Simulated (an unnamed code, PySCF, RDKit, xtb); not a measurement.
# Which structure has the formula CH2O2?

Given the formula CH2O2 and nothing else, which arrangement of the atoms is the most stable in the gas at 298.15 K, and what are its properties?

Plan: many cheap relaxations first (GFN2-xTB), then density-functional screening, relaxation at r2SCAN-D4/def2-SVP, vibrations and a final energy. The numbers are computed, not measured.

4 further runs of the same task are left out: 4 set aside as unsound or not needed.

### Step 1. Possible bonding patterns

All bonding patterns within simple valence rules are listed by program: one Lewis structure each, at most two rings and one unusual centre or charged pair. O–O, O–halogen and N–halogen bonds and N–N–N chains are not drawn. That gives 3 candidates.

```
label  SMILES     spin
 c030    O=CO  singlet
 c760   O[C]O  triplet
 c849   O[C]O  singlet
```

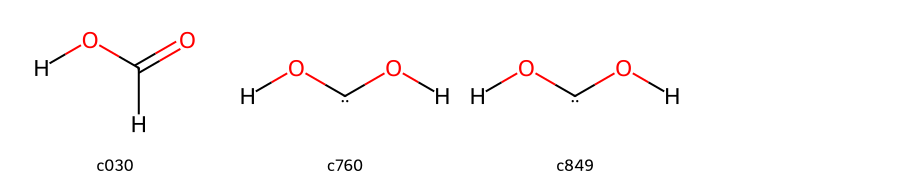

Structural formulas of the candidates.

Candidates are built by distance geometry, with a force field where one applies, in up to four conformers (letters a to d). 5 starts with atoms placed at random are added, to find patterns that the rules miss.

### Step 2. First filter: tight binding

All 8 starts are relaxed the same way. One of them, c771 (atoms placed at random), in full:

Input file start.xyz:

```xyz
5
c771
C      0.833800     0.502100    -1.318770
O     -0.826540    -0.264960     0.179310
O      0.988420    -0.194380     0.034010
H      0.024440     0.589940     0.478360
H     -1.833470    -0.210030     0.383780
```

Launch:

```bash
xtb start.xyz --gfn 2 --opt
```

Output, cut to the lines that bear on the results:

```text
* xtb version 6.7.1
[...]
          :  # basis functions                  14          :
[...]
          :  # electrons                        18          :
[...]
          :  Hamiltonian                  GFN2-xTB          :
[...]
          :  net charge                          0          :
          :  unpaired electrons                  0          :
[...]
   *** convergence criteria satisfied after 16 iterations ***
[...]
   *** GEOMETRY OPTIMIZATION CONVERGED AFTER 101 ITERATIONS ***
[...]
   *** convergence criteria satisfied after 3 iterations ***
[...]
         ::                     SUMMARY                     ::
         :::::::::::::::::::::::::::::::::::::::::::::::::::::
         :: total energy             -11.197938669543 Eh    ::
         :: gradient norm              0.000635571686 Eh/a0 ::
         :: HOMO-LUMO gap              4.927630244774 eV    ::
         ::.................................................::
         :: SCC energy               -11.297552069844 Eh    ::
         :: -> isotropic ES            0.027190777373 Eh    ::
         :: -> anisotropic ES         -0.001769818707 Eh    ::
         :: -> anisotropic XC          0.001253303527 Eh    ::
         :: -> dispersion             -0.001143632323 Eh    ::
         :: repulsion energy           0.099613400302 Eh    ::
         :: add. restraining           0.000000000000 Eh    ::
         :: total charge               0.000000000000 e     ::
         :::::::::::::::::::::::::::::::::::::::::::::::::::::
[...]
         9        2.0000           -0.4326536             -11.7731 (HOMO)
        10                         -0.2515665              -6.8455 (LUMO)
[...]
     #   Z          covCN         q      C6AA      α(0)
     1   6 C        0.859     0.027    34.306     9.775
     2   8 O        1.614    -0.533    23.647     6.563
     3   8 O        0.856    -0.093    16.413     5.432
     4   1 H        0.805     0.299     0.724     1.336
     5   1 H        0.805     0.300     0.719     1.332
[...]
     #   Z sym  total        # sym  WBO       # sym  WBO       # sym  WBO
 ---------------------------------------------------------------------------
     1   6 C    2.633 --     3 O    2.535
     2   8 O    1.949 --     4 H    0.909     5 H    0.908
     3   8 O    2.572 --     1 C    2.535
     4   1 H    0.911 --     2 O    0.909
     5   1 H    0.910 --     2 O    0.908
 ---------------------------------------------------------------------------
[...]
molecular dipole:
                 x           y           z       tot (Debye)
 q only:       -0.837       0.412       0.122
   full:       -0.755       0.364       0.145       2.162
molecular quadrupole (traceless):
[...]
          | TOTAL ENERGY              -11.197938669543 Eh   |
          | GRADIENT NORM               0.000635571686 Eh/α |
          | HOMO-LUMO GAP               4.927630244774 eV   |
           -------------------------------------------------
[...]
```

### Step 3. Distinct minima at GFN2-xTB

8 of the 8 relaxations converged; 2 ended on a minimum already found. 6 distinct structures remain:

```
label   start    SMILES after     spin  energy (kcal/mol)        note
c030a   drawn            O=CO  singlet                0.0            
c849a   drawn           O[C]O  singlet               43.9            
 c494  random     O.[C-]#[O+]  singlet               53.4  fell apart
 c520  random     O.[C-]#[O+]  singlet               56.2  fell apart
 c581  random  [CH][O].[OH] ‡  singlet               97.3  fell apart
c760a   drawn           O[C]O  triplet              113.4
```

‡ marks the bonded skeleton alone, with all bonds drawn single: no Lewis structure was assigned that passes a check against the bond lengths.

GFN2-xTB has no spin polarisation, so it can't rank spin states and is rough for open shells.

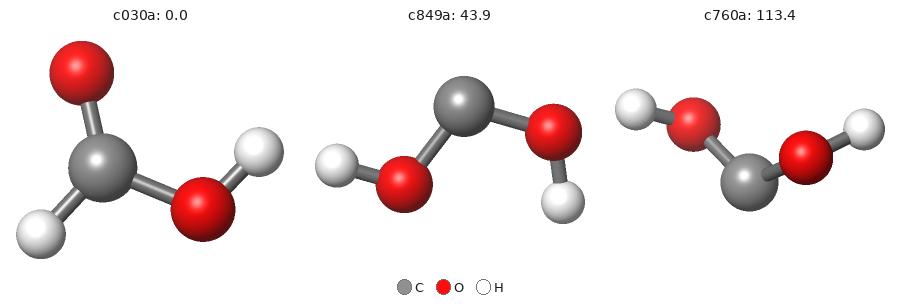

The 3 lowest minima that did not fall apart, with their GFN2-xTB energies in kcal/mol.

### Step 4. Screening with a density functional

A choice of the minima (the low ones first, few conformers of a pattern, up to a cap) and the lowest that fell apart get a single point at r2SCAN-D4/def2-SVP on the tight-binding geometry, and one at HF/STO-3G for comparison. The lowest singlets are also tried as triplets at the same geometry (label ending in t). The first, c030a:

Input file input.yaml:

```yaml
crystal:
  periodic: [false, false, false]
  atoms:
    - {symbol: C, position_ang: [-1.294648, 0.242557, -0.038266]}
    - {symbol: O, position_ang: [-1.735206, 1.007423, 0.763874]}
    - {symbol: O, position_ang: [-1.818477, -0.930187, -0.351812]}
    - {symbol: H, position_ang: [-0.383733, 0.409441, -0.633084]}
    - {symbol: H, position_ang: [-2.626253, -1.097320, 0.163737]}
basis:
  gaussian:
    orbitals: def2-SVP
magnetization:
  spin_polarized: false
hamiltonian:
  xc: {name: r2SCAN}
  dispersion: d4
scf:
  lower_state_search: "off"
```

Launch:

```bash
dft run input.yaml --threads 1 --pin off --max-ram 2610MiB --events-out events.jsonl --progress --plain --runs-dir runs
```

Output, cut to the lines that bear on the results:

```text
Warning: RAYON_NUM_THREADS=1 ignored (pool sized by the plan → 1); use --threads N
Functional definition: r2SCAN
  name "r2SCAN"
[...]
560 factors; their error is unknown
[...]
mean field -5157.12198984 eV, -189.5207375037 hartree, gradient 9.4e-7 eV, S^2 0.000000; 0 other end points of the search recorded, 0 dependent functions left out
reference -5157.12199544 eV, -189.5207377097 hartree; 12, 12 occupied and 40, 40 virtual orbitals, 560 factors
Total energy: -5157.13237970 eV, -189.5211193241 hartree
Checks for a lower state left out: stability, starts, cluster_reference, orbital_swaps, neighbouring_geometries, increment
```

Wall time 2.8 s (1 thread of AMD EPYC (Zen 3), shared host).

Relative energies in kcal/mol, each column from its lowest structure that stays in one piece:

| label | SMILES | spin | GFN2-xTB | HF/STO-3G | r2SCAN-D4/def2-SVP |
| --- | --- | --- | --- | --- | --- |
| c030a | O=CO | singlet | 0.0 | 0.0 | 0.0 |
| c494 | O.[C-]#[O+] | singlet | 53.4 | 16.3 | 27.5 |
| c849a | O[C]O | singlet | 43.9 | 27.3 | 47.0 |
| c760a | O[C]O | triplet | 113.4 | 55.7 | 94.3 |
| c030at | O=CO | triplet | – | – | 123.8 |

### Step 5. Relaxing the best candidates

3 candidates are relaxed at r2SCAN-D4/def2-SVP (chosen among the lowest in one piece, with other spins of them). The first, c030a:

Edit input.yaml of step 4 so:

```diff
@@ -9,10 +9,5 @@
 basis:
-  gaussian:
-    orbitals: def2-SVP
-magnetization:
-  spin_polarized: false
-hamiltonian:
-  xc: {name: r2SCAN}
-  dispersion: d4
-scf:
-  lower_state_search: "off"
+  gaussian: {orbitals: def2-SVP}
+hamiltonian: {xc: r2scan, dispersion: d4}
+scf: {lower_state_search: off}
+relax: {f_tol: 0.003}
```

Launch:

```bash
dft run input.yaml --threads 1 --pin off --max-ram 2610MiB --events-out events.jsonl --progress --plain --runs-dir runs
```

Output, cut to the lines that bear on the results:

```text
Warning: RAYON_NUM_THREADS=1 ignored (pool sized by the plan → 1); use --threads N
[...]
[... 2 set-up lines as earlier in the session ...]
[...]
560 factors; their error is unknown
[...]
mean field -5157.12198977 eV, -189.5207375012 hartree, gradient 4.9e-6 eV, S^2 0.000000; 0 other end points of the search recorded, 0 dependent functions left out
[...]
reference -5157.12199537 eV, -189.5207377071 hartree; 12, 12 occupied and 40, 40 virtual orbitals, 560 factors
relax step   1: F+E_penalty+E_count = -5157.13237403 eV  Δ(F+E_penalty+E_count) = +0.000e0 eV  max|allowed force component| = 9.699e-1 eV/Å  Δτ_max = 0.0000 Å  (14 SCF iters, accepted)
[...]
relax step   7: F+E_penalty+E_count = -5157.15596454 eV  Δ(F+E_penalty+E_count) = -3.153e-6 eV  max|allowed force component| = 5.907e-3 eV/Å  Δτ_max = 0.0004 Å  (12 SCF iters, accepted)
[...]
relax step   8: F+E_penalty+E_count = -5157.15596504 eV  Δ(F+E_penalty+E_count) = -4.927e-7 eV  max|allowed force component| = 2.290e-3 eV/Å  Δτ_max = 0.0002 Å  (11 SCF iters, accepted)
Total energy: -5157.15597061 eV, -189.5219862741 hartree
Atom 0 at    -1.294745     0.238941    -0.040514 Å, force    -0.000779     0.002290     0.002107 eV/Å
Atom 1 at    -1.754312     0.995098     0.770899 Å, force     0.000954    -0.001887    -0.001954 eV/Å
Atom 2 at    -1.817148    -0.952237    -0.366207 Å, force    -0.001431    -0.000726     0.000501 eV/Å
Atom 3 at    -0.373669     0.413172    -0.638399 Å, force     0.000775     0.000498    -0.000276 eV/Å
Atom 4 at    -2.618443    -1.063059     0.178669 Å, force     0.000481    -0.000174    -0.000378 eV/Å
Dipole moment:    -0.029781    -0.276033    -0.145253 e Å
Checks for a lower state left out: stability, starts, cluster_reference, orbital_swaps, neighbouring_geometries, increment
```

Run time: 21 s. Hardware: 1 thread of AMD EPYC (Zen 3), shared host.

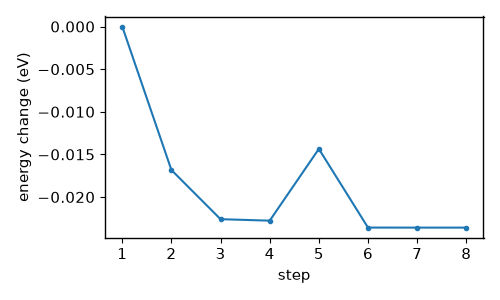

Energy along the run, all evaluated steps.

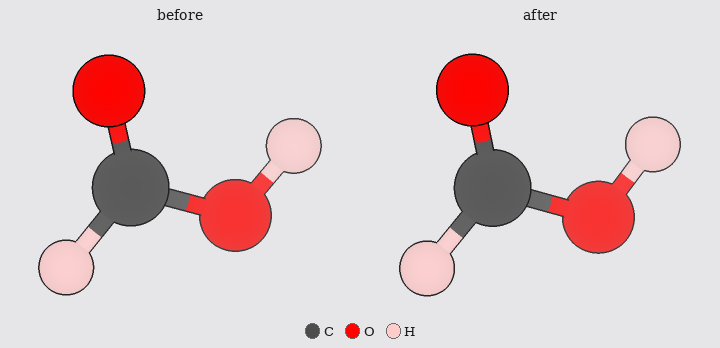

Before and after, at one scale.

After the run. Bond lengths: C1–O2 1.201 Å, C1–O3 1.341 Å, C1–H4 1.112 Å, O3–H5 0.975 Å. Angles: O2–C1–O3 125.1°, O2–C1–H4 125.6°, O3–C1–H4 109.4°, C1–O3–H5 106.6°.

### Step 6. After refinement

```csv
label,spin,r2SCAN-D4/def2-SVP (kcal/mol),"r2SCAN-D4/def2-SVP, relaxed (kcal/mol)",time
c030a,singlet,0.0,0.0,21 s
c849a,singlet,47.0,46.1,16 s
c760a,triplet,94.3,94.2,43 s
```

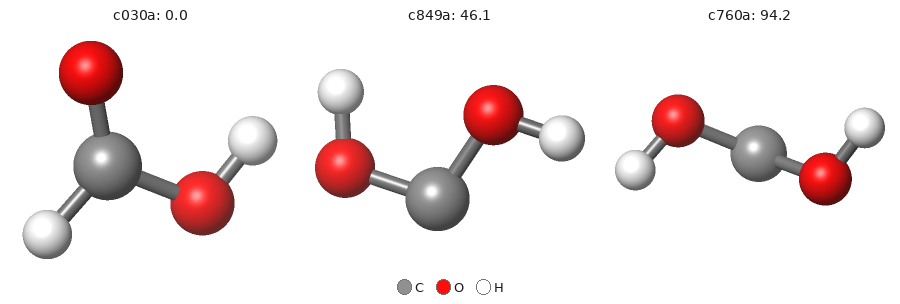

The relaxed structures, with energies at r2SCAN-D4/def2-SVP in kcal/mol.

### Step 7. Harmonic analysis of the finalists

The lowest few in one piece go on as finalists. Harmonic vibrations at r2SCAN-D4/def2-SVP test each finalist and give the zero-point energy and the thermal terms. The first, c030a:

Input file input.yaml:

```yaml
crystal:
  periodic: [false, false, false]
  atoms:
    - {symbol: C, position_ang: [-1.294745, 0.238941, -0.040514]}
    - {symbol: O, position_ang: [-1.754312, 0.995098, 0.770899]}
    - {symbol: O, position_ang: [-1.817148, -0.952237, -0.366207]}
    - {symbol: H, position_ang: [-0.373669, 0.413172, -0.638399]}
    - {symbol: H, position_ang: [-2.618443, -1.063059, 0.178669]}
basis:
  gaussian: {orbitals: def2-SVP}
phonons: {}
scf: {lower_state_search: off}
hamiltonian: {xc: {name: r2SCAN}, dispersion: d4}
```

Launch:

```bash
dft run input.yaml --threads 1 --pin off --max-ram 2610MiB --events-out events.jsonl --progress --plain --runs-dir runs
```

Output, cut to the lines that bear on the results:

```text
Warning: RAYON_NUM_THREADS=1 ignored (pool sized by the plan → 1); use --threads N
[... 2 set-up lines as earlier in the session ...]
[...]
560 factors; their error is unknown
[...]
mean field -5157.14558280 eV, -189.5216045291 hartree, gradient 5.0e-6 eV, S^2 0.000000; 0 other end points of the search recorded, 0 dependent functions left out
[...]
reference -5157.14558837 eV, -189.5216047339 hartree; 12, 12 occupied and 40, 40 virtual orbitals, 560 factors
[...]
560 factors; their error is unknown
mean field -5157.14539257 eV, -189.5215975383 hartree, gradient 9.3e-7 eV, S^2 0.000000; 0 other end points of the search recorded, 0 dependent functions left out
[...]
reference -5157.14539814 eV, -189.5215977430 hartree; 12, 12 occupied and 40, 40 virtual orbitals, 560 factors
[...]
560 factors; their error is unknown
[...]
reference -5157.14553967 eV, -189.5216029440 hartree; 12, 12 occupied and 40, 40 virtual orbitals, 560 factors
Total energy: -5157.15596974 eV, -189.5219862421 hartree
Atom 0 at    -1.294745     0.238941    -0.040514 Å, force    -0.000850     0.002197     0.002093 eV/Å
Atom 1 at    -1.754312     0.995098     0.770899 Å, force     0.000968    -0.001825    -0.001923 eV/Å
Atom 2 at    -1.817148    -0.952237    -0.366207 Å, force    -0.001386    -0.000723     0.000472 eV/Å
Atom 3 at    -0.373669     0.413172    -0.638399 Å, force     0.000793     0.000513    -0.000277 eV/Å
Atom 4 at    -2.618443    -1.063059     0.178669 Å, force     0.000475    -0.000162    -0.000366 eV/Å
Dipole moment:    -0.029781    -0.276032    -0.145253 e Å
Vibrations: 637.88 719.13 1047.08 1148.74 1314.40 1404.31 1865.25 3033.99 3716.04 cm⁻¹, zero-point energy 0.922865 eV
Checks for a lower state left out: stability, starts, cluster_reference, orbital_swaps, neighbouring_geometries, increment
```

Run time: 65 s. Hardware: 1 thread of AMD EPYC (Zen 3), shared host.

### Step 8. Thermal terms of the finalists

At 298.15 K and 1 atm, ideal gas, rigid rotor and harmonic oscillator:

| label | SMILES | spin | point group | lowest mode (cm⁻¹) | zero-point (kcal/mol) | G − E (kcal/mol) |
| --- | --- | --- | --- | --- | --- | --- |
| c030a | O=CO | singlet | Cs | 638 | 21.3 | 6.2 |
| c849a | O[C]O | singlet | Cs | 643 | 20.7 | 5.6 |
| c760a | O[C]O | triplet | C2 | 289 | 19.1 | 3.0 |

Chiral structures get −RT ln 2 for their mirror image.

### Step 9. Last filter: a higher level

Single points at CCSD(T)/def2-TZVPP on the refined geometries decide the order.

c030a, CCSD(T)/def2-TZVPP:

Edit input.yaml of step 7 so:

```diff
@@ -9,5 +9,3 @@
 basis:
-  gaussian: {orbitals: def2-SVP}
-phonons: {}
-scf: {lower_state_search: off}
-hamiltonian: {xc: {name: r2SCAN}, dispersion: d4}
+  gaussian: {orbitals: def2-TZVPP}
+correlation: {method: ccsd_t, frozen_orbitals: {C: 1, O: 1, H: 0}}
```

Launch:

```bash
dft run input.yaml --threads 1 --pin off --max-ram 2610MiB --events-out events.jsonl --progress --plain --runs-dir runs
```

Output, cut to the lines that bear on the results:

```text
Warning: RAYON_NUM_THREADS=1 ignored (pool sized by the plan → 1); use --threads N
Functional definition: HF
  name "HF"
[...]
763 factors; integrals over basis functions are off by at most 5.9e-4 eV
[...]
mean field -5138.85717618 eV, -188.8495179820 hartree, gradient 3.1e-6 eV, S^2 0.000000; 0 other end points of the search recorded, 0 dependent functions left out
3 core orbitals not correlated: weight in the atoms' cores, before any rotation towards them, 1.000 or more for the frozen orbitals, at most 0.000 for the correlated occupied ones
reference -5138.85717618 eV, -188.8495179820 hartree; 9, 9 occupied and 109, 109 virtual orbitals, 763 factors
second order -17.08607486 eV of doubles, -0.00000000 eV of singles
cycle   1  -16.68697761 eV  change    4.0e-1 eV  update   1.0e-1
[...]
cycle   9  -17.22593106 eV  change   -1.8e-5 eV  update   1.9e-5
perturbative correction -0.70846702 eV, -0.0260356829 hartree
Total energy: -5156.79157426 eV, -189.5085949553 hartree
```

It took 26 s on 1 thread of AMD EPYC (Zen 3), shared host; peak memory 0.57 GiB.

### Step 10. c849a at CCSD(T)/def2-TZVPP

Input file input.yaml:

```yaml
crystal:
  periodic: [false, false, false]
  atoms:
    - {symbol: C, position_ang: [-0.979352, 0.263848, -0.329423]}
    - {symbol: O, position_ang: [-1.372738, 0.939933, 0.718924]}
    - {symbol: O, position_ang: [-1.805393, -0.778723, -0.457266]}
    - {symbol: H, position_ang: [-2.160842, 0.513349, 1.134346]}
    - {symbol: H, position_ang: [-1.513022, -1.278464, -1.233755]}
basis:
  gaussian: {orbitals: def2-TZVPP}
correlation: {method: ccsd_t, frozen_orbitals: {C: 1, O: 1, H: 0}}
```

Launch:

```bash
dft run input.yaml --threads 1 --pin off --max-ram 2610MiB --events-out events.jsonl --progress --plain --runs-dir runs
```

Output, cut to the lines that bear on the results:

```text
Warning: RAYON_NUM_THREADS=1 ignored (pool sized by the plan → 1); use --threads N
[... 2 set-up lines as earlier in the session ...]
[...]
771 factors; integrals over basis functions are off by at most 6.8e-4 eV
[...]
mean field -5137.13354793 eV, -188.7861758121 hartree, gradient 3.0e-6 eV, S^2 0.000000; 0 other end points of the search recorded, 0 dependent functions left out
3 core orbitals not correlated: weight in the atoms' cores, before any rotation towards them, 1.000 or more for the frozen orbitals, at most 0.000 for the correlated occupied ones
reference -5137.13354793 eV, -188.7861758121 hartree; 9, 9 occupied and 109, 109 virtual orbitals, 771 factors
second order -16.82258618 eV of doubles, -0.00000000 eV of singles
cycle   1  -16.63262775 eV  change    1.9e-1 eV  update   9.7e-2
[...]
cycle  10  -17.15121160 eV  change    8.4e-6 eV  update   9.3e-6
perturbative correction -0.68952234 eV, -0.0253394787 hartree
Total energy: -5154.97428186 eV, -189.4418106914 hartree
```

Wall time 27 s (1 thread of AMD EPYC (Zen 3), shared host); peak memory 0.58 GiB.

### Step 11. The ranking

Energies in kcal/mol from c030a; G adds the thermal terms to the CCSD(T)/def2-TZVPP energy. The columns left of the relaxed level are at the tight-binding geometries.

| label | SMILES | spin | HF/STO-3G | r2SCAN-D4/def2-SVP | r2SCAN-D4/def2-SVP, relaxed | HF/def2-TZVPP | MP2/def2-TZVPP | CCSD(T)/def2-TZVPP | G | share at equilibrium | T1 |
| --- | --- | --- | --- | --- | --- | --- | --- | --- | --- | --- | --- |
| c030a | O=CO | singlet | 0.0 | 0.0 | 0.0 | 0.0 | 0.0 | 0.0 | 0.0 | 100.0 % | 0.016 |
| c849a | O[C]O | singlet | 27.3 | 47.0 | 46.1 | 39.7 | 45.8 | 41.9 | 41.3 | < 0.1 % | 0.017 |
| c760a | O[C]O | triplet | 55.7 | 94.3 | 94.2 | 76.7 | 104.1 | 100.7 | 97.6 | < 0.1 % | 0.019 |

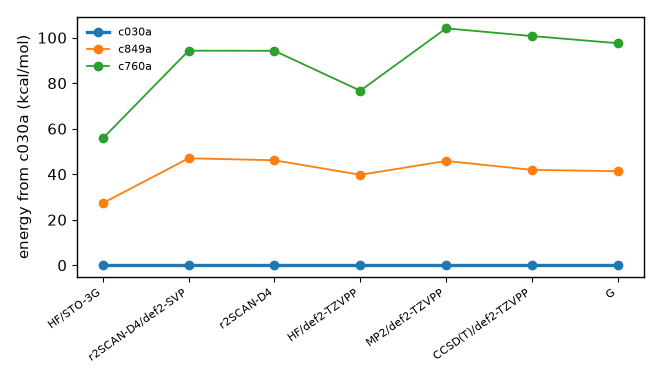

The finalists at each level, measured from c030a.

Lowest found: c030a, `O=CO`, a singlet of point group Cs. Bond lengths: C1–O2 1.201 Å, C1–O3 1.341 Å, C1–H4 1.112 Å, O3–H5 0.975 Å. Angles: O2–C1–O3 125.1°, O2–C1–H4 125.6°, O3–C1–H4 109.4°, C1–O3–H5 106.6°.

```xyz
5

C    -1.2947    0.2389   -0.0405
O    -1.7543    0.9951    0.7709
O    -1.8171   -0.9522   -0.3662
H    -0.3737    0.4132   -0.6384
H    -2.6184   -1.0631    0.1787
```

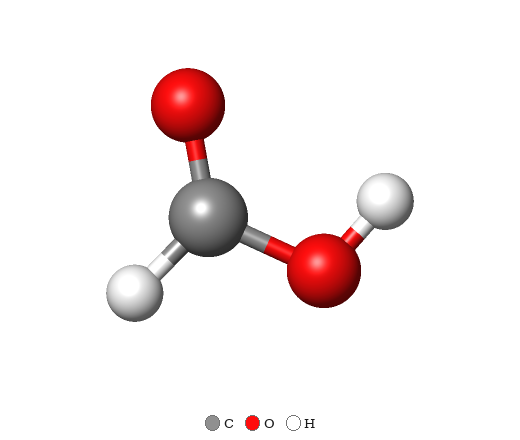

The lowest structure found, seen from a chosen angle (carbon grey, oxygen red, hydrogen white).

### Step 12. Density, orbitals and dipole (PBE0/def2-TZVPD)

Input file input.yaml:

```yaml
crystal:
  periodic: [false, false, false]
  atoms:
    - {symbol: C, position_ang: [-1.294745, 0.238941, -0.040514]}
    - {symbol: O, position_ang: [-1.754312, 0.995098, 0.770899]}
    - {symbol: O, position_ang: [-1.817148, -0.952237, -0.366207]}
    - {symbol: H, position_ang: [-0.373669, 0.413172, -0.638399]}
    - {symbol: H, position_ang: [-2.618443, -1.063059, 0.178669]}
basis:
  gaussian: {orbitals: def2-TZVPD}
total_charge: 0
hamiltonian: {xc: {name: PBE0}}
output: {forces: true, orbitals: {seedname: orbitals}}
```

Launch:

```bash
dft run input.yaml --threads 1 --pin off --max-ram 2610MiB --events-out events.jsonl --progress --plain --runs-dir runs
```

Output, cut to the lines that bear on the results:

```text
Warning: RAYON_NUM_THREADS=1 ignored (pool sized by the plan → 1); use --threads N
Functional definition: PBE0
  name "PBE0"
[...]
644 factors; their error is unknown
[...]
mean field -5160.40914935 eV, -189.6415383877 hartree, gradient 4.4e-5 eV, S^2 0.000000; 0 other end points of the search recorded, 0 dependent functions left out
[...]
reference -5160.40918609 eV, -189.6415397377 hartree; 12, 12 occupied and 123, 123 virtual orbitals, 644 factors
Total energy: -5160.40918609 eV, -189.6415397377 hartree
Atom 0 at    -1.294745     0.238941    -0.040514 Å, force     0.039404     0.156218     0.065068 eV/Å
Atom 1 at    -1.754312     0.995098     0.770899 Å, force     0.254054    -0.380770    -0.425960 eV/Å
Atom 2 at    -1.817148    -0.952237    -0.366207 Å, force    -0.171103     0.247449     0.281204 eV/Å
Atom 3 at    -0.373669     0.413172    -0.638399 Å, force    -0.336243    -0.007652     0.252325 eV/Å
Atom 4 at    -2.618443    -1.063059     0.178669 Å, force     0.213888    -0.015245    -0.172638 eV/Å
Dipole moment:     0.008176    -0.274600    -0.173388 e Å
```

It took 5.7 s on 1 thread of AMD EPYC (Zen 3), shared host.

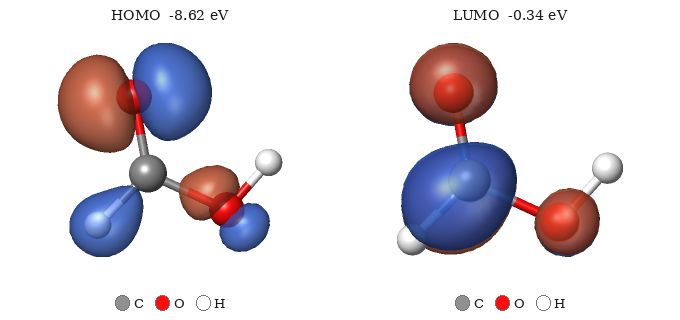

Frontier orbitals of this run, surfaces at ±0.2 Å^-3/2.

[end of part 1 of 2]
